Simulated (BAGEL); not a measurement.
# CF2 (SMILES F[C]F): PBE0/def2-TZVPP (density fitting with cc-pvqz-jkfit)

Aim: the energy change on altering one bond length of CF2 at PBE0/def2-TZVPP (density fitting with cc-pvqz-jkfit), from 2 runs. 

Program for the calculation: BAGEL 1.2.2.

1 further run of the same task is left out (set aside as unsound or not needed).

**What is known from experiment.**

Difluorocarbene is a bent triatomic molecule with a singlet ground state, X ¹A₁. The values below are for the gas and come from reference works.

The rotational constants of the ground vibrational level are A₀ = 2.947 cm⁻¹, B₀ = 0.417 cm⁻¹ and C₀ = 0.365 cm⁻¹ [6], which make the molecule a nearly prolate asymmetric top. The F–C–F angle is 104.9° in the r₀ structure [6], an effective geometry that includes zero-point motion. The electric dipole moment is given as 0.47 D [4] and 0.46 D [5].

The enthalpy of formation from the elements, derived from a photoionization onset, is −199.7 ± 5.6 kJ/mol at 0 K and −199.2 ± 5.6 kJ/mol at 298 K [1]. Another compiled value at 298 K is −194.1 ± 9.2 kJ/mol [3], which agrees within the uncertainties. An old value for 0 K, −43.6 ± 1.5 kcal/mol [2], or about −180 kJ/mol, is less negative than later work indicates, and its stated uncertainty should not be relied on. In a comparison made through atomization energies, the zero-point energy of CF₂, roughly 18 kJ/mol, has to be subtracted from the static binding energy; it is larger than any of these uncertainties.

The electron affinity is listed as 0.165 ± 0.01 eV [8]. This is an older value, and later work gives about 0.18 eV.

In fluorocarbon plasmas, CF₂ has been detected by laser-induced fluorescence with excitation at 226 nm in the A ¹B₁ ← X ¹A₁ system [7]. That wavelength pumps a high vibronic band. It is neither the absorption maximum nor the band origin, which lies near 270 nm, and so is not a vertical or adiabatic excitation energy.

Sources

[1] a printed reference work, on dissociative photoionization thermochemistry of fluorinated ethenes
[2] a printed reference work, on enthalpies of formation of small gas molecules
[3] a printed reference work, on heats of formation of free radicals
[4] a printed reference work, on electric dipole moments of small molecules
[5] a printed reference work, on gas-phase electric dipole moments of small molecules
[6] a printed reference work, on rotational constants and geometry of small molecules
[7] a printed reference work, on laser-induced fluorescence detection of plasma species
[8] a printed reference work, on electron affinities of molecules and radicals

The runs below aren't set against these values.

**1. Starting point**

CF2: 3 atoms, total charge 0, spin state singlet. As SMILES, `F[C]F`. The coordinates come from a PBE0-D4/def2-TZVP relaxation.

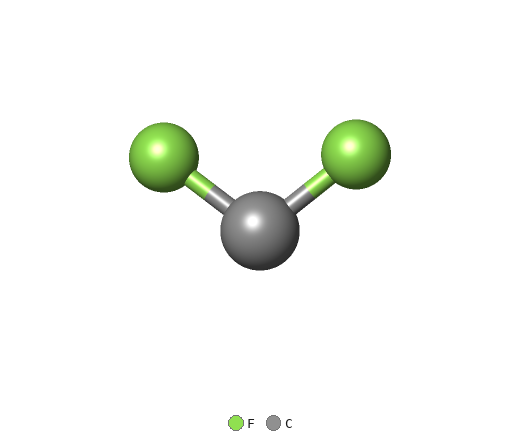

The structure, seen from a chosen angle (fluorine green, carbon grey).

**2. A single-point energy at PBE0/def2-TZVPP (density fitting with cc-pvqz-jkfit)**

input.json reads:

```json
{ "bagel" : [

{
  "title" : "molecule",
  "basis" : "tzvpp",
  "df_basis" : "cc-pvqz-jkfit",
  "angstrom" : "true",
  "geometry" : [
    { "atom" : "F", "xyz" : [    0.316310,    0.971410,    0.281600 ] },
    { "atom" : "C", "xyz" : [    0.382340,   -0.318520,    0.175150 ] },
    { "atom" : "F", "xyz" : [   -0.698640,   -0.652890,   -0.456750 ] }
  ]
},
{ "title" : "ks", "xc_func" : "pbe0" },
{ "title" : "print", "file" : "orbitals.molden", "orbitals" : "true" }

]}
```

Command:

```
BAGEL_NUM_THREADS=1 BAGEL input.json > input.out
```

Standard output:

```text
* using 1 threads per process

  ===============================================================
  ===============================================================

  *** Geometry ***

  { "atom" : "F", "xyz" : [      0.597739,      1.835699,      0.532147 ] },
  { "atom" : "C", "xyz" : [      0.722518,     -0.601916,      0.330986 ] },
  { "atom" : "F", "xyz" : [     -1.320238,     -1.233783,     -0.863132 ] },

  Number of auxiliary basis functions:      318

  Since a DF basis is specified, we compute 2- and 3-index integrals:
    o Being stored without compression. Storage requirement is 0.022 GB

  Number of basis functions:       93
  Number of electrons      :       24

    * METHOD: MOLECULE                             0.15

  *** Kohn-Sham DFT ***

    * Removing 3760 points whose weight is below 1.00e-10
    * Grid points: 40958

  === Nuclear Repulsion ===
    64.9794249214

       - DIIS with orbital gradients will be used.

  === KS iteration (pbe0 / tzvpp) ===
      0       -210.88809412          0.21424160           0.20
      1       -204.90216337          0.22317010           0.17
      2       -221.14057503          0.17914554           0.16
      3       -237.26321430          0.02416667           0.26
      4       -237.56144313          0.00383780           0.16
      5       -237.56759814          0.00194703           0.16
      6       -237.56900177          0.00096043           0.16
      7       -237.56922327          0.00014407           0.16
      8       -237.56922933          0.00003688           0.16
      9       -237.56922953          0.00001060           0.19
     10       -237.56922953          0.00001066           0.16
     11       -237.56922956          0.00000030           0.14
     12       -237.56922956          0.00000014           0.14
     13       -237.56922956          0.00000007           0.13
     14       -237.56922956          0.00000002           0.13
     15       -237.56922956          0.00000000           0.13
    * SCF iteration converged.

    * Permanent dipole moment:
           (    0.195899,    -0.163210,     0.089741) a.u.

    * METHOD: KS                                   2.88

    * METHOD: PRINT                                0.01

  ===============================================================
```

Run time: 5.1 s. Hardware: 1 thread of Intel Xeon 6975P-C (Granite Rapids), shared host; peak memory 0.21 GiB.

**3. The distorted shape, same level**

input.json reads:

```json
{ "bagel": [

{
  "title": "molecule",
  "basis": "tzvpp",
  "df_basis": "cc-pvqz-jkfit",
  "angstrom": "true",
  "geometry": [
    { "atom": "F", "xyz": [    0.856799,    1.138595,    0.597549 ] },
    { "atom": "C", "xyz": [    0.922829,   -0.151335,    0.491099 ] },
    { "atom": "F", "xyz": [   -0.698640,   -0.652890,   -0.456750 ] }
  ]
},
{ "title": "ks", "xc_func": "pbe0" },
{ "title": "print", "file": "orbitals.molden", "orbitals": "true" }

]}
```

Command:

```
BAGEL_NUM_THREADS=1 BAGEL input.json > input.out
```

Standard output:

```text
* using 1 threads per process

  ===============================================================
  ===============================================================

  *** Geometry ***

  { "atom" : "F", "xyz" : [      1.619115,      2.151633,      1.129204 ] },
  { "atom" : "C", "xyz" : [      1.743894,     -0.285982,      0.928043 ] },
  { "atom" : "F", "xyz" : [     -1.320238,     -1.233783,     -0.863132 ] },

  Number of auxiliary basis functions:      318

  Since a DF basis is specified, we compute 2- and 3-index integrals:
    o Being stored without compression. Storage requirement is 0.022 GB

  Number of basis functions:       93
  Number of electrons      :       24

    * METHOD: MOLECULE                             0.12

  *** Kohn-Sham DFT ***

    * Removing 3100 points whose weight is below 1.00e-10
    * Grid points: 41618

  === Nuclear Repulsion ===
    53.2583606074

       - DIIS with orbital gradients will be used.

  === KS iteration (pbe0 / tzvpp) ===
      0       -210.40822469          0.20248267           0.21
      1       -202.51253736          0.20214509           0.18
      2       -219.60079153          0.16463976           0.19
      3       -236.52415405          0.03803311           0.27
      4       -237.28577481          0.02407178           0.15
      5       -237.36498841          0.01888272           0.15
      6       -237.29634097          0.02396521           0.14
      7       -237.42733647          0.01162592           0.14
      8       -237.47265159          0.00076872           0.14
      9       -237.47282938          0.00023032           0.16
     10       -237.47284672          0.00003829           0.17
     11       -237.47284714          0.00001327           0.13
     12       -237.47284719          0.00000485           0.13
     13       -237.47284720          0.00000192           0.13
     14       -237.47284720          0.00000030           0.13
     15       -237.47284720          0.00000018           0.13
     16       -237.47284720          0.00000008           0.13
     17       -237.47284720          0.00000004           0.13
     18       -237.47284720          0.00000003           0.12
     19       -237.47284720          0.00000001           0.10
    * SCF iteration converged.

    * Permanent dipole moment:
           (   -1.013360,    -0.726002,    -0.638038) a.u.

    * METHOD: KS                                   3.29

    * METHOD: PRINT                                0.01

  ===============================================================
```

It took 5.4 s on 1 thread of Intel Xeon 6975P-C (Granite Rapids), shared host; peak memory 0.21 GiB.

**4. Results**

Level: PBE0/def2-TZVPP (density fitting with cc-pvqz-jkfit).

```
                                                         quantity          value
                                        first shape: total energy  -237.56923 Eh
                                       first shape: dipole moment         0.69 D
                                         first shape: HOMO energy       -8.77 eV
                                         first shape: LUMO energy       -2.24 eV
                                       first shape: HOMO–LUMO gap        6.53 eV
                                    distorted shape: total energy  -237.47285 Eh
                                   distorted shape: dipole moment         3.56 D
                                     distorted shape: HOMO energy       -9.75 eV
                                     distorted shape: LUMO energy       -4.51 eV
                                   distorted shape: HOMO–LUMO gap        5.24 eV
energy change with the C2–F3 bond stretched from 1.296 to 1.944 Å       2.623 eV
```

**Reading.** With the C2–F3 bond stretched from 1.296 to 1.944 Å the energy rises by 2.62 eV (60 kcal/mol).
